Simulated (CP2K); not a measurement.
# wB97X/cc-pVTZ run of SiH4 (silane)

What is the energy change on altering one bond length of SiH4 (silane) at wB97X/cc-pVTZ? 

The calculation is run with CP2K 2026.2.

1 further run of the same task is left out (set aside as unsound or not needed).

**What is known from experiment.**

All values here are for the gas-phase molecule and come from reference works, so they suit general comparison rather than fine tests. The Si–H bond length is given as 1.480 ± 0.005 Å [3], with 1.479 Å [1] and 1.481 Å [2] beside it.

The vibrational fundamentals include the symmetric stretch ν₁ (a₁) at 2187.0 cm⁻¹, the antisymmetric stretch ν₃ (t₂) at 2190.6 cm⁻¹ and the bend ν₄ (t₂) at 914.2 cm⁻¹ [7]. Anharmonicity puts the observed stretches roughly 80 cm⁻¹ below harmonic frequencies, far more than the gap between the two.

The standard enthalpy of formation of the gas is 34.3 kJ/mol [4]; another compilation gives 8.2 kcal/mol at 298.15 K [6], which is the same value within rounding. Relative to a static reaction energy from solid silicon and H₂, zero-point motion raises the enthalpy by about 20 kJ/mol, and thermal terms at room temperature lower it by about 10 kJ/mol.

The first ionisation energy is 11.00 ± 0.02 eV [10]. This corresponds to the adiabatic threshold; vertical ionisation lies more than 1 eV higher, because the cation distorts strongly from the tetrahedral shape.

For the Si 2p core level, Rydberg series limits in soft X-ray absorption lie at 107.2 eV (2p₃/₂) and 107.8 eV (2p₁/₂) [9]. The difference of 0.6 eV is the spin-orbit splitting. Photoelectron spectroscopy gives a Si 2p binding energy of 107.1 eV [12], slightly below both limits.

Gas-kinetic measurements give Arrhenius activation energies for hydrogen abstraction. For attack by CF₃ they are 4.9 kcal/mol with SiH₄ and 6.0 kcal/mol with SiD₄; for CH₃ they are 6.9 and 8.2 kcal/mol [8]. Deuteration thus raises the activation energy by 1.1 and 1.3 kcal/mol, in the direction expected from the lower zero-point energy of the Si–D bond. These are fitted rate parameters, not classical barrier heights.

The remaining values are less secure. The bend ν₂ (e) is listed at 974.6 cm⁻¹ [7], a little above the usual value of about 970 cm⁻¹. Stretching frequencies of 2180 cm⁻¹ (symmetric) and 2183 cm⁻¹ (antisymmetric) [1] are old and several cm⁻¹ too low. A formation enthalpy of 30.54 kJ/mol [5] is likewise an older figure, below the now usual 34 kJ/mol. The average dipole polarizability of 5.44 × 10⁻²⁴ cm³ [11] is unusually high, the usual value being about 4.8 × 10⁻²⁴ cm³.

Sources

[1] a printed reference work, on XH stretching frequencies of simple hydrides
[2] a printed reference work, on equilibrium geometries of small hydride molecules
[3] a printed reference work, on bond lengths and angles of inorganic molecules
[4] a printed reference work, on standard thermodynamic data of inorganic substances
[5] a printed reference work, on standard thermochemical data of inorganic and organic substances
[6] a printed reference work, on standard thermochemical properties of inorganic compounds
[7] a printed reference work, on vibrational frequencies of small polyatomic molecules
[8] a printed reference work, on gas-phase hydrogen abstraction by radicals from silanes
[9] a printed reference work, on synchrotron absorption and photoionization spectroscopy of molecules
[10] a printed reference work, on ionisation energies of gas-phase atoms and small molecules
[11] a printed reference work, on average electric dipole polarizabilities of molecules
[12] a printed reference work, on core-level binding energies from photoelectron spectroscopy

The runs below aren't set against these values.

**1. The system as given**

The species is SiH4 (5 atoms), meant as a singlet with charge 0. SMILES: `[SiH4]`. Geometry: relaxed at PBE0-D4/def2-TZVP.

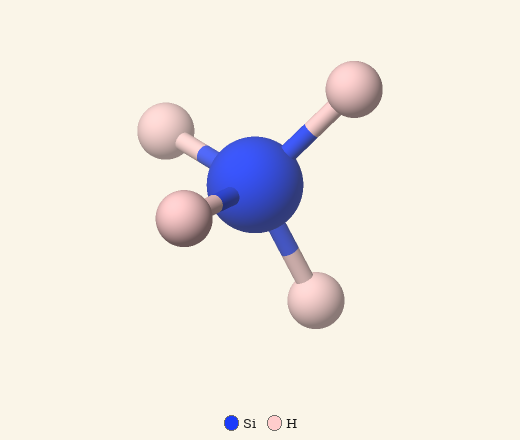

Viewed from a chosen angle; silicon blue, hydrogen pink.

**2. The energy at wB97X/cc-pVTZ**

calc.inp reads:

```
&GLOBAL
  PROJECT_NAME calc
  RUN_TYPE ENERGY
  PRINT_LEVEL MEDIUM
&END
&FORCE_EVAL
  METHOD QUICKSTEP
  &DFT
    BASIS_SET_FILE_NAME ./cc_pvtz.basis
    POTENTIAL_FILE_NAME POTENTIAL
    &QS
      METHOD GAPW
      EPS_DEFAULT 1.0E-10
    &END
    # plane-wave cutoff in Ry
    &MGRID
      CUTOFF 280
      REL_CUTOFF 50
      NGRIDS 4
    &END
    &POISSON
      PERIODIC NONE
      POISSON_SOLVER MULTIPOLE
    &END
    # SCF settings
    &SCF
      SCF_GUESS ATOMIC
      EPS_SCF 1.0E-07
      MAX_SCF 80
      ADDED_MOS 3
      &DIAGONALIZATION
        ALGORITHM STANDARD
      &END
      &MIXING
        METHOD DIRECT_P_MIXING
        ALPHA 0.4
      &END
    &END
    # exchange and correlation
    &XC
      &XC_FUNCTIONAL
        &HYB_GGA_XC_WB97X
        &END
      &END
      # exact exchange
      &HF
        FRACTION 1.0
        &SCREENING
          EPS_SCHWARZ 1.0E-10
        &END
        &INTERACTION_POTENTIAL
          POTENTIAL_TYPE MIX_CL
          SCALE_COULOMB 0.157706
          SCALE_LONGRANGE 0.842294
          OMEGA 0.3
        &END
        &MEMORY
          MAX_MEMORY 1050
        &END
      &END
    &END
    &PRINT
      &MOMENTS
        PERIODIC F
        REFERENCE COM
        MAX_MOMENT 1
      &END
      &MO ON
        ENERGIES T
        OCCUPATION_NUMBERS T
        NDIGITS 6
        &EACH
          QS_SCF 0
        &END
        ADD_LAST NUMERIC
      &END
      &LOWDIN ON
      &END
      &HIRSHFELD OFF
      &END
    &END
  &END
  &SUBSYS
    &CELL
      ABC 9.3 9.1 9.2
      PERIODIC NONE
    &END
    &COORD
      Si     0.000000     0.000000    -0.000100
      H      0.967600    -0.688400     0.890900
      H     -1.331000     0.044900     0.656000
      H     -0.105100    -0.740300    -1.282600
      H      0.468500     1.383800    -0.264200
    &END
    &TOPOLOGY
      &CENTER_COORDINATES
      &END
    &END
    &KIND Si
      BASIS_SET cc-pVTZ
      POTENTIAL ALL
      LEBEDEV_GRID 194
      RADIAL_GRID 100
    &END
    &KIND H
      BASIS_SET cc-pVTZ
      POTENTIAL ALL
      LEBEDEV_GRID 194
      RADIAL_GRID 100
    &END
  &END
&END
```

Launch:

```console
$ OMP_NUM_THREADS=1 cp2k.psmp calc.inp > calc.out
```

Output:

```text
CP2K| version string:                                       CP2K version 2026.2
[...]
 GLOBAL| Method name                                                        CP2K
[...]
 GLOBAL| Run type                                                         ENERGY
[...]
 DFT| Spin restricted Kohn-Sham (RKS) calculation                            RKS
 DFT| Multiplicity                                                             1
[...]
 DFT| Charge                                                                   0
[...]
 FUNCTIONAL| HYB_GGA_XC_WB97X:
[...]
 QS| Method:                                                                GAPW
[...]
 QS| Density cutoff [a.u.]:                                                140.0
[...]
 QS| Relative density cutoff [a.u.]:                                        25.0
[...]
                             - Atoms:                                          5
[...]
                             - Spherical basis functions:                     90
[...]
 Number of electrons:                                                         18
[...]
     1 P_Mix/Diag. 0.40E+00    7.8     0.85273405      -291.7887942072 -2.92E+02
[...]
    15 DIIS/Diag.  0.30E-07    0.8     0.00000006      -291.8832903669 -3.98E-13
  *** SCF run converged in    15 steps ***
[...]
  Overlap energy of the core charge distribution:               0.00000012880157
  Self energy of the core charge distribution:               -131.30230308020512
  Core Hamiltonian energy:                                   -159.92524885984807
  Hartree energy:                                              30.83801187298216
  Exchange-correlation energy:                                 -3.36312498393890
  Hartree-Fock Exchange energy:                                -5.81179718894479
[...]
                     Mulliken Population Analysis
 #  Atom  Element  Kind  Atomic population                           Net charge
       1     Si       1         13.963924                              0.036076
       2     H        2          1.009308                             -0.009308
       3     H        2          1.008965                             -0.008965
       4     H        2          1.008983                             -0.008983
       5     H        2          1.008820                             -0.008820
 # Total charge                             18.000000                  0.000000
[...]
  Dipole moment [Debye]
    X= -0.1818281E-02 Y=  0.2540747E-02 Z= -0.1908214E-02  Total=      0.0036610
 ENERGY| Total FORCE_EVAL ( QS ) energy [hartree]           -291.883290366850474
[...]
```

Run time: 21 s. Hardware: 1 thread of Intel Xeon 6975P-C (Granite Rapids), shared host; peak memory 0.58 GiB.

**3. The distorted shape at the same level**

molecule.xyz reads:

```xyz
5

Si    -0.374786    -1.106999     0.211172
H      0.592814    -1.795399     1.102172
H     -1.705786    -1.062099     0.867272
H     -0.479886    -1.847299    -1.071328
H      0.468500     1.383800    -0.264200
```

calc.inp reads:

```
&GLOBAL
 PROJECT_NAME calc
 RUN_TYPE ENERGY
 PRINT_LEVEL MEDIUM
&END GLOBAL

&FORCE_EVAL
 METHOD Quickstep
 &DFT
  BASIS_SET_FILE_NAME ./cc_pvtz.basis
  POTENTIAL_FILE_NAME POTENTIAL
  &QS
   METHOD GAPW
   EPS_DEFAULT 1.0E-10
  &END QS
  &MGRID
   CUTOFF 280
   REL_CUTOFF 50
   NGRIDS 4
  &END MGRID
  &POISSON
   PERIODIC NONE
   POISSON_SOLVER MULTIPOLE
  &END POISSON
  &SCF
   SCF_GUESS ATOMIC
   EPS_SCF 1.0E-07
   MAX_SCF 100
   ADDED_MOS 3
   &DIAGONALIZATION
    ALGORITHM STANDARD
   &END DIAGONALIZATION
   &MIXING
    METHOD DIRECT_P_MIXING
    ALPHA 0.4
   &END MIXING
  &END SCF
  &XC
   &XC_FUNCTIONAL
    &HYB_GGA_XC_WB97X
    &END HYB_GGA_XC_WB97X
   &END XC_FUNCTIONAL
   &HF
    FRACTION 1.0
    &SCREENING
     EPS_SCHWARZ 1.0E-10
    &END SCREENING
    &INTERACTION_POTENTIAL
     POTENTIAL_TYPE MIX_CL
     SCALE_COULOMB 0.157706
     SCALE_LONGRANGE 0.842294
     OMEGA 0.3
    &END INTERACTION_POTENTIAL
    &MEMORY
     MAX_MEMORY 1050
    &END MEMORY
   &END HF
  &END XC
  &PRINT
   &MOMENTS
    PERIODIC F
    REFERENCE COM
    MAX_MOMENT 1
   &END MOMENTS
   &MO ON
    ENERGIES T
    OCCUPATION_NUMBERS T
    NDIGITS 6
    &EACH
     QS_SCF 0
    &END EACH
    ADD_LAST NUMERIC
   &END MO
   &LOWDIN ON
   &END LOWDIN
   &HIRSHFELD OFF
   &END HIRSHFELD
  &END PRINT
 &END DFT
 &SUBSYS
  &CELL
   ABC 9.3 10.2 9.2
   PERIODIC NONE
  &END CELL
  &TOPOLOGY
   COORD_FILE_NAME molecule.xyz
   COORD_FILE_FORMAT XYZ
   &CENTER_COORDINATES
   &END CENTER_COORDINATES
  &END TOPOLOGY
  &KIND Si
   BASIS_SET cc-pVTZ
   POTENTIAL ALL
   LEBEDEV_GRID 194
   RADIAL_GRID 100
  &END KIND
  &KIND H
   BASIS_SET cc-pVTZ
   POTENTIAL ALL
   LEBEDEV_GRID 194
   RADIAL_GRID 100
  &END KIND
 &END SUBSYS
&END FORCE_EVAL
```

Launch:

```console
$ OMP_NUM_THREADS=1 cp2k.psmp calc.inp > calc.out
```

Output:

```text
CP2K| version string:                                       CP2K version 2026.2
[...]
 GLOBAL| Method name                                                        CP2K
[...]
 GLOBAL| Run type                                                         ENERGY
[...]
 DFT| Spin restricted Kohn-Sham (RKS) calculation                            RKS
 DFT| Multiplicity                                                             1
[...]
 DFT| Charge                                                                   0
[...]
 FUNCTIONAL| HYB_GGA_XC_WB97X:
[...]
 QS| Method:                                                                GAPW
[...]
 QS| Density cutoff [a.u.]:                                                140.0
[...]
 QS| Relative density cutoff [a.u.]:                                        25.0
[...]
                             - Atoms:                                          5
[...]
                             - Spherical basis functions:                     90
[...]
 Number of electrons:                                                         18
[...]
     1 P_Mix/Diag. 0.40E+00    7.5     0.79814856      -291.5519981649 -2.92E+02
[...]
    17 DIIS/Diag.  0.13E-07    0.8     9.2800E-09      -291.7542100640 -6.25E-13
  *** SCF run converged in    17 steps ***
[...]
  Overlap energy of the core charge distribution:               0.00000009663141
  Self energy of the core charge distribution:               -131.30230308020512
  Core Hamiltonian energy:                                   -160.19568278274497
  Hartree energy:                                              31.11357159355497
  Exchange-correlation energy:                                 -3.25748458868575
  Hartree-Fock Exchange energy:                                -5.75477140050545
[...]
                     Mulliken Population Analysis
 #  Atom  Element  Kind  Atomic population                           Net charge
       1     Si       1         13.920281                              0.079719
       2     H        2          0.974860                              0.025140
       3     H        2          0.973687                              0.026313
       4     H        2          0.974798                              0.025202
       5     H        2          1.156373                             -0.156373
 # Total charge                             18.000000                  0.000000
[...]
  Dipole moment [Debye]
    X= -0.6731995E+00 Y= -0.1960148E+01 Z=  0.3773595E+00  Total=      2.1066037
 ENERGY| Total FORCE_EVAL ( QS ) energy [hartree]           -291.754210063964706
[...]
```

It took 23 s on 1 thread of Intel Xeon 6975P-C (Granite Rapids), shared host; peak memory 0.61 GiB.

**4. What came out**

Level: wB97X/cc-pVTZ.

```
                                                          quantity          value
                                         first shape: total energy  -291.88329 Eh
                                        first shape: dipole moment         0.00 D
                                          first shape: HOMO energy      -12.36 eV
                                          first shape: LUMO energy        3.24 eV
                                        first shape: HOMO–LUMO gap       15.60 eV
                                     distorted shape: total energy  -291.75421 Eh
                                    distorted shape: dipole moment         2.11 D
                                      distorted shape: HOMO energy       -9.41 eV
                                      distorted shape: LUMO energy       -0.84 eV
                                    distorted shape: HOMO–LUMO gap        8.57 eV
energy change with the Si1–H5 bond stretched from 1.485 to 2.672 Å       3.512 eV
```

**Reading.** With the Si1–H5 bond stretched from 1.485 to 2.672 Å the energy rises by 3.51 eV (81 kcal/mol). The first shape isn't relaxed at this level, so the change isn't measured from a minimum. A restricted reference can't describe the breaking bond well at this length.
